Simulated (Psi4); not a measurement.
# InCl (SMILES [Cl][In]): CAM-B3LYP/def2-TZVPPD (core potential)

Aim: the vertical singlet–triplet gap of InCl at CAM-B3LYP/def2-TZVPPD (core potential), from 2 runs. Input form: a Python script.

The calculation is run with Psi4 1.11.

1 further run of the same task is left out (it didn't finish).

**Experimental background.**

These values, all taken from reference works, describe free InCl in the gas phase, not solid indium(I) chloride. In the ¹Σ ground state the bond length is 2.4012 Å [4]. Microwave spectroscopy gives Bₑ = 0.1090580 cm⁻¹ for ¹¹⁵In³⁵Cl in the X ¹Σ⁺ state [3], which corresponds to the same bond length. The harmonic wavenumber ωₑ of that state, from electronic band spectra, is 317.4 cm⁻¹ [3], to be compared with a computed harmonic value. In the excited A ³Π₀⁺ state the bond is shorter and stiffer: band spectra give rₑ = 2.333 Å, Bₑ = 0.1155 cm⁻¹ and ωₑ = 340.3 cm⁻¹ [3].

The dissociation energy D₀ of ¹¹⁵In³⁵Cl is given as 428 kJ/mol [1] and, from thermochemical data with spectroscopic evidence, as 4.44 eV [3], which is the same energy in other units. Another compilation gives 435 kJ/mol for the bond strength [2]. The difference of 7 kJ/mol is smaller than the effect of spin-orbit coupling, which lowers the separated atoms, chiefly indium, more than the molecule. A calculation that omits it overestimates the dissociation energy by roughly 20 kJ/mol (0.2 eV), before any other error.

The first ionisation energy is listed as 9.51 eV, a value that its source marks as less certain [6], while photoelectron spectroscopy gives a vertical value of 9.75 eV [3]. The latter is the one to set beside an energy difference computed at the geometry of the neutral molecule. In the ultraviolet, molecular absorption spectrometry uses a wavelength of 267.2 nm [5].

Microwave spectroscopy gives nuclear quadrupole coupling constants e²Qq of −657 MHz at indium and −13.7 MHz at chlorine [7]. A second compilation lists 657.48 MHz for ¹¹⁵In [8], which matches the microwave result in magnitude but not in sign, and is best read as a magnitude. The chlorine coupling is far weaker than in a free chlorine atom, as expected for a strongly ionic bond.

Sources

[1] a printed reference work, on Group 13 diatomic hydrides and halides
[2] a printed reference work, on melting points, boiling points and bond dissociation energies
[3] a printed reference work, on spectroscopic constants of diatomic indium halides
[4] a printed reference work, on bond properties of heteronuclear diatomic molecules
[5] a printed reference work, on molecular absorption spectrometry of diatomic metal halides
[6] a printed reference work, on gas-phase ionization energies and ion thermochemistry of chlorine compounds
[7] a printed reference work, on nuclear quadrupole coupling in group III compounds
[8] a printed reference work, on nuclear quadrupole resonance data for metal compounds

This is context; the session makes no direct comparison.

**1. The system as given**

The species is InCl (2 atoms), meant as a singlet with charge 0. SMILES: `[Cl][In]`. The coordinates come from a PBE0-D4/def2-TZVP relaxation.

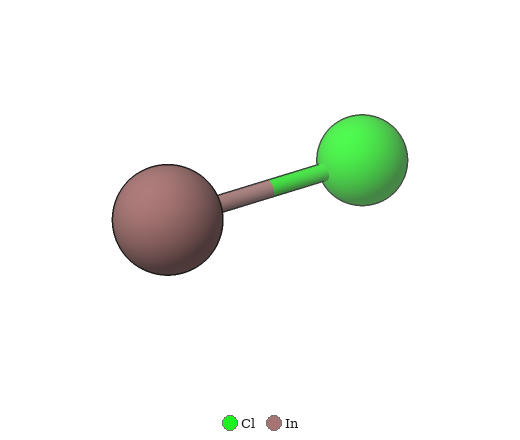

The structure, seen from a chosen angle (chlorine green, indium brown).

**2. Energy and forces at CAM-B3LYP/def2-TZVPPD (core potential)**

Contents of calc.py:

```python
import psi4

psi4.set_memory(2200000000)
psi4.set_num_threads(1)
psi4.set_output_file('run.log', False)

molecule = psi4.geometry("""
0 1
Cl     0.000000     0.000000    -0.013930
In     0.000000     0.000000     2.399590
units angstrom
symmetry c1
""")

psi4.set_options({
    'basis': 'def2-TZVPPD',
    'puream': True,
    'e_convergence': 1e-09,
    'd_convergence': 1e-08,
    'scf_type': 'pk',
    'dft_radial_points': 99,
    'dft_spherical_points': 590,
})

E = psi4.gradient('cam-b3lyp')
print('gradient / Eh bohr^-1')
print(E.np.round(6))
for k, v in sorted(psi4.core.scalar_variables().items()):
    print(f'{k:45s} {v:18.10f}')
```

Run with:

```console
$ python calc.py
```

run.log:

```text
[...]
    !!!  WARNING: ECP capability is in beta. Please check occupations closely.  !!!
[...]
  Running in c1 symmetry.
[...]
  Nuclear repulsion =   78.274165620831809
[...]
  Multiplicity = 1
[...]
  Nalpha       = 19
  Nbeta        = 19
[...]
    Number of basis functions: 107
[...]
   @RKS iter   1:  -650.28141099584673   -9.50452e-01   5.70783e-03 DIIS/ADIIS
[...]
   @RKS iter  11:  -650.42515970754425   -9.77707e-12   3.19170e-09 DIIS
[...]
    Orbital Energies [Eh]
    ---------------------
    Doubly Occupied:
       1A   -101.540892     2A     -9.474878     3A     -7.232876
       4A     -7.230967     5A     -7.230967     6A     -4.759057
       7A     -3.163601     8A     -3.163601     9A     -3.156621
      10A     -0.869242    11A     -0.845968    12A     -0.845968
      13A     -0.840407    14A     -0.840407    15A     -0.814136
      16A     -0.448451    17A     -0.355566    18A     -0.355566
      19A     -0.314003
[...]
  @RKS Final Energy:  -650.42515970754425
   => Energetics <=
    Nuclear Repulsion Energy =             78.2741656208318091
    One-Electron Energy =               -1127.4482415216125446
    Two-Electron Energy =                 432.4685065341928976
    DFT Exchange-Correlation Energy =     -33.7195903409563655
    Empirical Dispersion Energy =           0.0000000000000000
    VV10 Nonlocal Energy =                  0.0000000000000000
    Total Energy =                       -650.4251597075442533
[...]
 Multipole Moments:
 ------------------------------------------------------------------------------------
     Multipole            Electronic (a.u.)      Nuclear  (a.u.)        Total (a.u.)
 ------------------------------------------------------------------------------------
 L = 1.  Multiply by 2.5417464519 to convert [e a0] to [Debye]
 Dipole X            :          0.0000000            0.0000000            0.0000000
 Dipole Y            :         -0.0000000            0.0000000           -0.0000000
 Dipole Z            :         38.5371742          -37.0969316            1.4402426
 Magnitude           :                                                    1.4402426
[...]
  -Total Gradient:
     Atom            X                  Y                   Z
    ------   -----------------  -----------------  -----------------
       1        0.000000000019    -0.000000000047     0.001024061510
       2       -0.000000000019     0.000000000047    -0.001027314365
[...]
```

On the terminal:

```text
gradient / Eh bohr^-1
[[ 0.       -0.        0.001024]
 [-0.        0.       -0.001027]]
CURRENT ENERGY                                   -650.4251597075
CURRENT REFERENCE ENERGY                         -650.4251597075
DD SOLVATION ENERGY                                 0.0000000000
DFT FUNCTIONAL TOTAL ENERGY                      -650.4251597075
DFT TOTAL ENERGY                                 -650.4251597075
DFT VV10 ENERGY                                     0.0000000000
DFT XC ENERGY                                     -33.7195903410
GRID ELECTRONS ALPHA                               19.0000001247
GRID ELECTRONS BETA                                19.0000001247
GRID ELECTRONS TOTAL                               38.0000002495
NUCLEAR REPULSION ENERGY                           78.2741656208
ONE-ELECTRON ENERGY                             -1127.4482415216
PCM POLARIZATION ENERGY                             0.0000000000
PE ENERGY                                           0.0000000000
SCF ITERATION ENERGY                             -650.4251597075
SCF ITERATIONS                                     11.0000000000
SCF TOTAL ENERGY                                 -650.4251597075
TWO-ELECTRON ENERGY                               432.4685065342
XC GRID RADIAL POINTS                              99.0000000000
XC GRID SPHERICAL POINTS                          590.0000000000
XC GRID TOTAL POINTS                           112771.0000000000
```

Run time: 33 s. Hardware: 1 thread of AMD EPYC 7R43 (Zen 3), shared host; peak memory 0.87 GiB.

**3. The triplet at the same level**

Contents of calc.py:

```python
import psi4

psi4.set_memory(2200000000)
psi4.set_num_threads(1)
psi4.set_output_file('output.dat', False)

molecule = psi4.geometry("""
0 3
Cl     0.00000000     0.00000000    -0.02632388
In     0.00000000     0.00000000     4.53456791
units bohr
symmetry c1
no_reorient
no_com
""")

psi4.set_options({
    'basis': 'def2-TZVPPD',
    'reference': 'uks',
    'puream': True,
    'e_convergence': 1e-09,
    'd_convergence': 1e-08,
    'scf_type': 'pk',
    'dft_radial_points': 99,
    'dft_spherical_points': 590,
    'maxiter': 100,
})

energy_value, wavefunction = psi4.gradient("CAM-B3LYP", molecule=molecule, return_wfn=True)
psi4.oeprop(wavefunction, "DIPOLE", "LOWDIN_CHARGES", "MAYER_INDICES", title="CAM-B3LYP")
print('gradient / Eh bohr^-1')
print(energy_value.np.round(6))
print(f'energy = {wavefunction.energy():.10f} Eh')
```

Run with:

```console
$ python calc.py
```

output.dat:

```text
[...]
    !!!  WARNING: ECP capability is in beta. Please check occupations closely.  !!!
[...]
  Running in c1 symmetry.
[...]
  Nuclear repulsion =   78.274165763533730
[...]
  Multiplicity = 3
[...]
  Nalpha       = 20
  Nbeta        = 18
[...]
    Number of basis functions: 107
[...]
   @UKS iter   1:  -650.16770346176224   -7.91345e-01   5.28626e-03 ADIIS/DIIS
[...]
   @UKS iter  13:  -650.29347463886006   -2.50111e-12   2.99002e-09 DIIS
[...]
   @S^2 Observed:                2.006720274E+00
[...]
    Orbital Energies [Eh]
    ---------------------
    Alpha Occupied:
       1A   -101.593132     2A     -9.525066     3A     -7.289485
       4A     -7.279432     5A     -7.278990     6A     -4.783863
       7A     -3.190976     8A     -3.186015     9A     -3.181115
      10A     -0.910138    11A     -0.872022    12A     -0.867476
      13A     -0.866683    14A     -0.863577    15A     -0.850286
      16A     -0.492787    17A     -0.393760    18A     -0.392462
      19A     -0.368432    20A     -0.189814
    Alpha Virtual:
      21A     -0.053822    22A      0.004690    23A      0.021931
      24A      0.065755    25A      0.068054    26A      0.069775
[...]
  @UKS Final Energy:  -650.29347463886006
   => Energetics <=
    Nuclear Repulsion Energy =             78.2741657635337305
    One-Electron Energy =               -1126.1478149257568475
    Two-Electron Energy =                 431.2609328577458427
    DFT Exchange-Correlation Energy =     -33.6807583343829435
    Empirical Dispersion Energy =           0.0000000000000000
    VV10 Nonlocal Energy =                  0.0000000000000000
    Total Energy =                       -650.2934746388601752
[...]
  -Total Gradient:
     Atom            X                  Y                   Z
    ------   -----------------  -----------------  -----------------
       1       -0.000000014951    -0.000000015970    -0.008347726666
       2        0.000000014951     0.000000015970     0.008344549218
[...]
 Multipole Moments:
 ------------------------------------------------------------------------------------
     Multipole            Electronic (a.u.)      Nuclear  (a.u.)        Total (a.u.)
 ------------------------------------------------------------------------------------
 L = 1.  Multiply by 2.5417464519 to convert [e a0] to [Debye]
 Dipole X            :          0.0000003            0.0000000            0.0000003
 Dipole Y            :         -0.0000002            0.0000000           -0.0000002
 Dipole Z            :        -93.8420268           94.7784201            0.9363934
 Magnitude           :                                                    0.9363934
[...]
```

Standard output:

```text
gradient / Eh bohr^-1
[[-0.       -0.       -0.008348]
 [ 0.        0.        0.008345]]
energy = -650.2934746389 Eh
```

Wall time 41 s (1 thread of AMD EPYC 7R43 (Zen 3), shared host); peak memory 0.87 GiB.

**4. What came out**

At CAM-B3LYP/def2-TZVPPD (core potential):

| quantity | value |
| --- | --- |
| singlet: total energy | -650.42516 Eh |
| singlet: dipole moment | 3.66 D |
| singlet: HOMO energy | -8.54 eV |
| singlet: LUMO energy | -1.05 eV |
| singlet: HOMO–LUMO gap | 7.49 eV |
| singlet: largest force on an atom | 0.053 eV/Å |
| triplet: total energy | -650.29347 Eh |
| triplet: dipole moment | 2.38 D |
| triplet: HOMO energy (highest over α and β) | -5.17 eV |
| triplet: LUMO energy (lowest over α and β) | -4.71 eV |
| triplet: ⟨S²⟩ | 2.007 |
| triplet: largest force on an atom | 0.429 eV/Å |
| vertical energy of the triplet above the singlet | 3.583 eV |

What this shows: At this shape the triplet lies 3.58 eV (346 kJ/mol) above the singlet.
